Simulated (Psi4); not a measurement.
# SiH3Br (SMILES [SiH3]Br): CCSD/def2-TZVP

Aim: the vertical ionisation energy of SiH3Br at CCSD/def2-TZVP, from 2 runs. The job is set up through a Python script.

Program for the calculation: Psi4 1.11.

1 further run of the same task is left out (set aside as unsound or not needed).

**Experimental background.**

All values here refer to gaseous SiH₃Br and are taken from reference compilations.

Microwave spectroscopy gives the Si–Br bond length. One compilation lists 2.210 Å [4]; another lists 2.209 Å [3], an old value that is labelled as an equilibrium length but is probably an effective one. An effective length includes zero-point motion and would normally exceed the minimum-energy distance by a few thousandths of an ångström, more than the difference between the two entries.

Four of the molecule's six fundamentals, all from vibrational spectroscopy, are given here. The two Si–H stretches nearly coincide, with the symmetric ν₁ (a₁) at 2200 cm⁻¹ and the degenerate ν₄ (e) at 2196 cm⁻¹ [2]. The symmetric SiH₃ deformation ν₂ (a₁) lies at 930 cm⁻¹, and the Si–Br stretch ν₃ (a₁) at 430 cm⁻¹ [2]. These are observed transitions, not harmonic frequencies. Anharmonicity matters most for the Si–H stretches, whose harmonic wavenumbers lie higher by roughly 80 cm⁻¹, far more than the separation of ν₁ and ν₄.

Gas-phase measurement of the electric dipole moment gives a total of 1.33 ± 0.03 D [1].

Photoelectron spectroscopy of the gas gives a Si 2p binding energy of 108.0 eV [5], quoted as one energy for the 2p level as a whole.

Sources

[1] a printed reference work, on gas-phase electric dipole moments of inorganic molecules
[2] a printed reference work, on vibrational frequencies of small polyatomic molecules
[3] a printed reference work, on microwave rotational spectra and molecular bond lengths
[4] a printed reference work, on gas-phase molecular structures of inorganic molecules
[5] a printed reference work, on core-level binding energies from photoelectron spectroscopy

This is context; the session makes no direct comparison.

## (1) The molecule

SiH3Br has 5 atoms, charge 0, and is taken as a singlet. SMILES: `[SiH3]Br`. The coordinates come from a PBE0-D4/def2-TZVP relaxation.

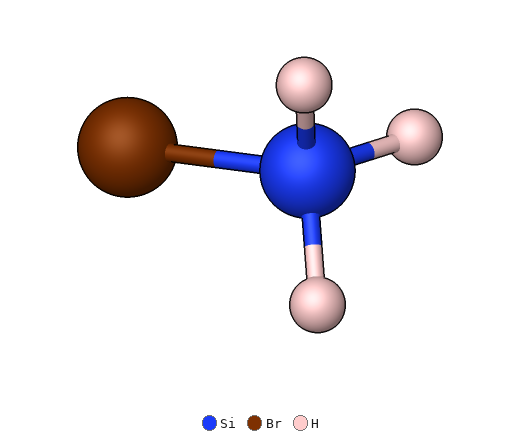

The structure, seen from a chosen angle (silicon blue, bromine brown, hydrogen pink).

## (2) The energy at CCSD/def2-TZVP

run.py

```python
import psi4

psi4.set_memory('1600 MB')
psi4.set_num_threads(1)
psi4.set_output_file('brh3si.out', False)

mol = psi4.geometry("""
0 1
Si
Br 1 2.219274
H 1 1.480573 2 108.39399
H 1 1.480568 3 110.52685 2 118.65793
H 1 1.480568 4 110.52754 3 -122.68346
symmetry c1
""")

psi4.set_options(dict(basis='def2-TZVP', puream=True, e_convergence=1e-09, d_convergence=1e-08, scf_type='pk', num_frozen_docc=14))

e = psi4.energy('ccsd')
print(f'ccsd energy: {e:.10f} Eh')
```

Command:

```sh
$ python run.py
```

brh3si.out:

```text
[...]
  Running in c1 symmetry.
[...]
  Nuclear repulsion =  150.830256526786201
[...]
  Multiplicity = 1
[...]
  Nalpha       = 26
  Nbeta        = 26
[...]
    Number of basis functions: 103
[...]
   @RHF iter   1: -2862.92330003391999   -1.85598e+00   1.17236e-02 ADIIS/DIIS
[...]
   @RHF iter  10: -2863.14887162859986   -4.00178e-11   8.16348e-09 DIIS
[...]
    Orbital Energies [Eh]
    ---------------------
    Doubly Occupied:
       1A   -490.015195     2A    -68.820462     3A    -65.158244
       4A    -58.513025     5A    -58.512283     6A    -58.512283
       7A     -9.831980     8A     -7.442495     9A     -7.438351
      10A     -7.438351    11A     -6.167255    12A     -4.274067
      13A     -4.273022    14A     -4.273022    15A     -3.184268
      16A     -3.182120    17A     -3.182120    18A     -3.177094
      19A     -3.177094    20A     -1.016725    21A     -0.726570
      22A     -0.519951    23A     -0.519949    24A     -0.492677
      25A     -0.419645    26A     -0.419645
[...]
  @RHF Final Energy: -2863.14887162859986
   => Energetics <=
    Nuclear Repulsion Energy =            150.8302565267862008
    One-Electron Energy =               -4286.5824730345220814
    Two-Electron Energy =                1272.6033448791363298
    Total Energy =                      -2863.1488716285998635
[...]
 Multipole Moments:
 ------------------------------------------------------------------------------------
     Multipole            Electronic (a.u.)      Nuclear  (a.u.)        Total (a.u.)
 ------------------------------------------------------------------------------------
 L = 1.  Multiply by 2.5417464519 to convert [e a0] to [Debye]
 Dipole X            :          0.0000017           -0.0000014            0.0000004
 Dipole Y            :         -0.0000116            0.0000071           -0.0000044
 Dipole Z            :         10.5796159          -11.1759563           -0.5963404
 Magnitude           :                                                    0.5963404
[...]
      * MP2 total energy                      = -2863.544442861897551
[...]
      * CCSD total energy                     = -2863.572949783575041
```

Standard output:

```text
ccsd energy: -2863.5729497836 Eh
```

Run time: 37 s. Hardware: 1 thread of Intel Xeon Platinum 8259CL at 2.50GHz (Skylake/Cascade Lake), shared host; peak memory 0.86 GiB.

## (3) The doublet cation at the same level

run.py

```python
import psi4

psi4.set_memory(1600000000)
psi4.set_num_threads(1)
psi4.core.set_output_file('brh3si.out', False)

geom = psi4.geometry("""
1 2
Si    -0.27858343     0.10601364    -0.08167396
Br     3.50170030    -1.33250258     1.02659372
H     -2.01170795    -0.19874250     2.09353309
H     -1.18211818    -1.38205120    -2.27196103
H     -0.02930965     2.80730154    -0.76649181
units au
symmetry c1
no_reorient
no_com
""")

options = {'basis': 'def2-TZVP', 'reference': 'uhf', 'puream': True, 'e_convergence': 1e-09, 'd_convergence': 1e-08, 'scf_type': 'pk', 'num_frozen_docc': 14, 'maxiter': 100}
psi4.set_options(options)

e, wfn = psi4.energy('ccsd', molecule=geom, return_wfn=True)
print(f'total energy {e:.8f} hartree = {e * 27.211386:.5f} eV')
```

Command:

```sh
$ python run.py
```

brh3si.out:

```text
[...]
  Running in c1 symmetry.
[...]
  Nuclear repulsion =  150.830234156894988
[...]
  Multiplicity = 2
[...]
  Nalpha       = 26
  Nbeta        = 25
[...]
    Number of basis functions: 103
[...]
   @UHF iter   1: -2862.51765212128248   -1.45033e+00   1.13174e-02 ADIIS/DIIS
[...]
   @UHF iter  18: -2862.77731145665939   -4.54747e-12   4.85172e-09 DIIS
[...]
   @S^2 Observed:                7.607583148E-01
[...]
    Orbital Energies [Eh]
    ---------------------
    Alpha Occupied:
       1A   -490.368680     2A    -69.030150     3A    -65.509042
       4A    -58.869281     5A    -58.862194     6A    -58.861497
       7A    -10.184828     8A     -7.807469     9A     -7.787450
      10A     -7.783451    11A     -6.379777    12A     -4.486703
      13A     -4.484531    14A     -4.484352    15A     -3.541200
      16A     -3.538253    17A     -3.533480    18A     -3.521516
      19A     -3.521406    20A     -1.371692    21A     -0.953861
      22A     -0.822761    23A     -0.776942    24A     -0.764243
      25A     -0.704143    26A     -0.685989
    Alpha Virtual:
[...]
  @UHF Final Energy: -2862.77731145665939
   => Energetics <=
    Nuclear Repulsion Energy =            150.8302341568949885
    One-Electron Energy =               -4271.0099973874112038
    Two-Electron Energy =                1257.4024517738564555
    Total Energy =                      -2862.7773114566598451
  UHF NO Occupations:
  HONO-2 :   24  A 1.9991379
  HONO-1 :   25  A 1.9963052
[...]
 Multipole Moments:
 ------------------------------------------------------------------------------------
     Multipole            Electronic (a.u.)      Nuclear  (a.u.)        Total (a.u.)
 ------------------------------------------------------------------------------------
 L = 1.  Multiply by 2.5417464519 to convert [e a0] to [Debye]
 Dipole X            :       -113.5979920          115.4362067            1.8382147
 Dipole Y            :         43.2117407          -43.9268915           -0.7151508
 Dipole Z            :        -33.2712538           33.8424250            0.5711713
 Magnitude           :                                                    2.0534630
[...]
      * MP2 total energy                      = -2863.135793513986755
[...]
      * CCSD total energy                     = -2863.171626105270661
```

The script printed:

```text
total energy -2863.17162611 hartree = -77910.86830 eV
```

Run time: 2.4 min. Hardware: 1 thread of Intel Xeon Platinum 8259CL at 2.50GHz (Skylake/Cascade Lake), shared host; peak memory 0.87 GiB.

## (4) What came out

At CCSD/def2-TZVP, 14 core orbitals frozen:

| quantity | value |
| --- | --- |
| singlet SiH3Br: total energy | -2863.57295 Eh |
| singlet SiH3Br: HOMO energy (Hartree–Fock orbitals) | -11.42 eV |
| singlet SiH3Br: LUMO energy (Hartree–Fock orbitals) | 2.84 eV |
| singlet SiH3Br: HOMO–LUMO gap (Hartree–Fock orbitals) | 14.26 eV |
| singlet SiH3Br: correlation energy (14 core orbitals frozen) | -424.1 mEh |
| singlet SiH3Br: T1 diagnostic | 0.008 |
| doublet cation: total energy | -2863.17163 Eh |
| doublet cation: HOMO energy (Hartree–Fock orbitals) (highest over α and β) | -18.41 eV |
| doublet cation: LUMO energy (Hartree–Fock orbitals) (lowest over α and β) | -8.88 eV |
| doublet cation: correlation energy (14 core orbitals frozen) | -394.3 mEh |
| doublet cation: ⟨S²⟩ of the reference determinant | 0.761 |
| doublet cation: T1 diagnostic | 0.030 |
| vertical ionisation energy (to the doublet cation) | 10.921 eV |

**Reading.** Removing an electron at fixed nuclei costs 10.92 eV (252 kcal/mol).
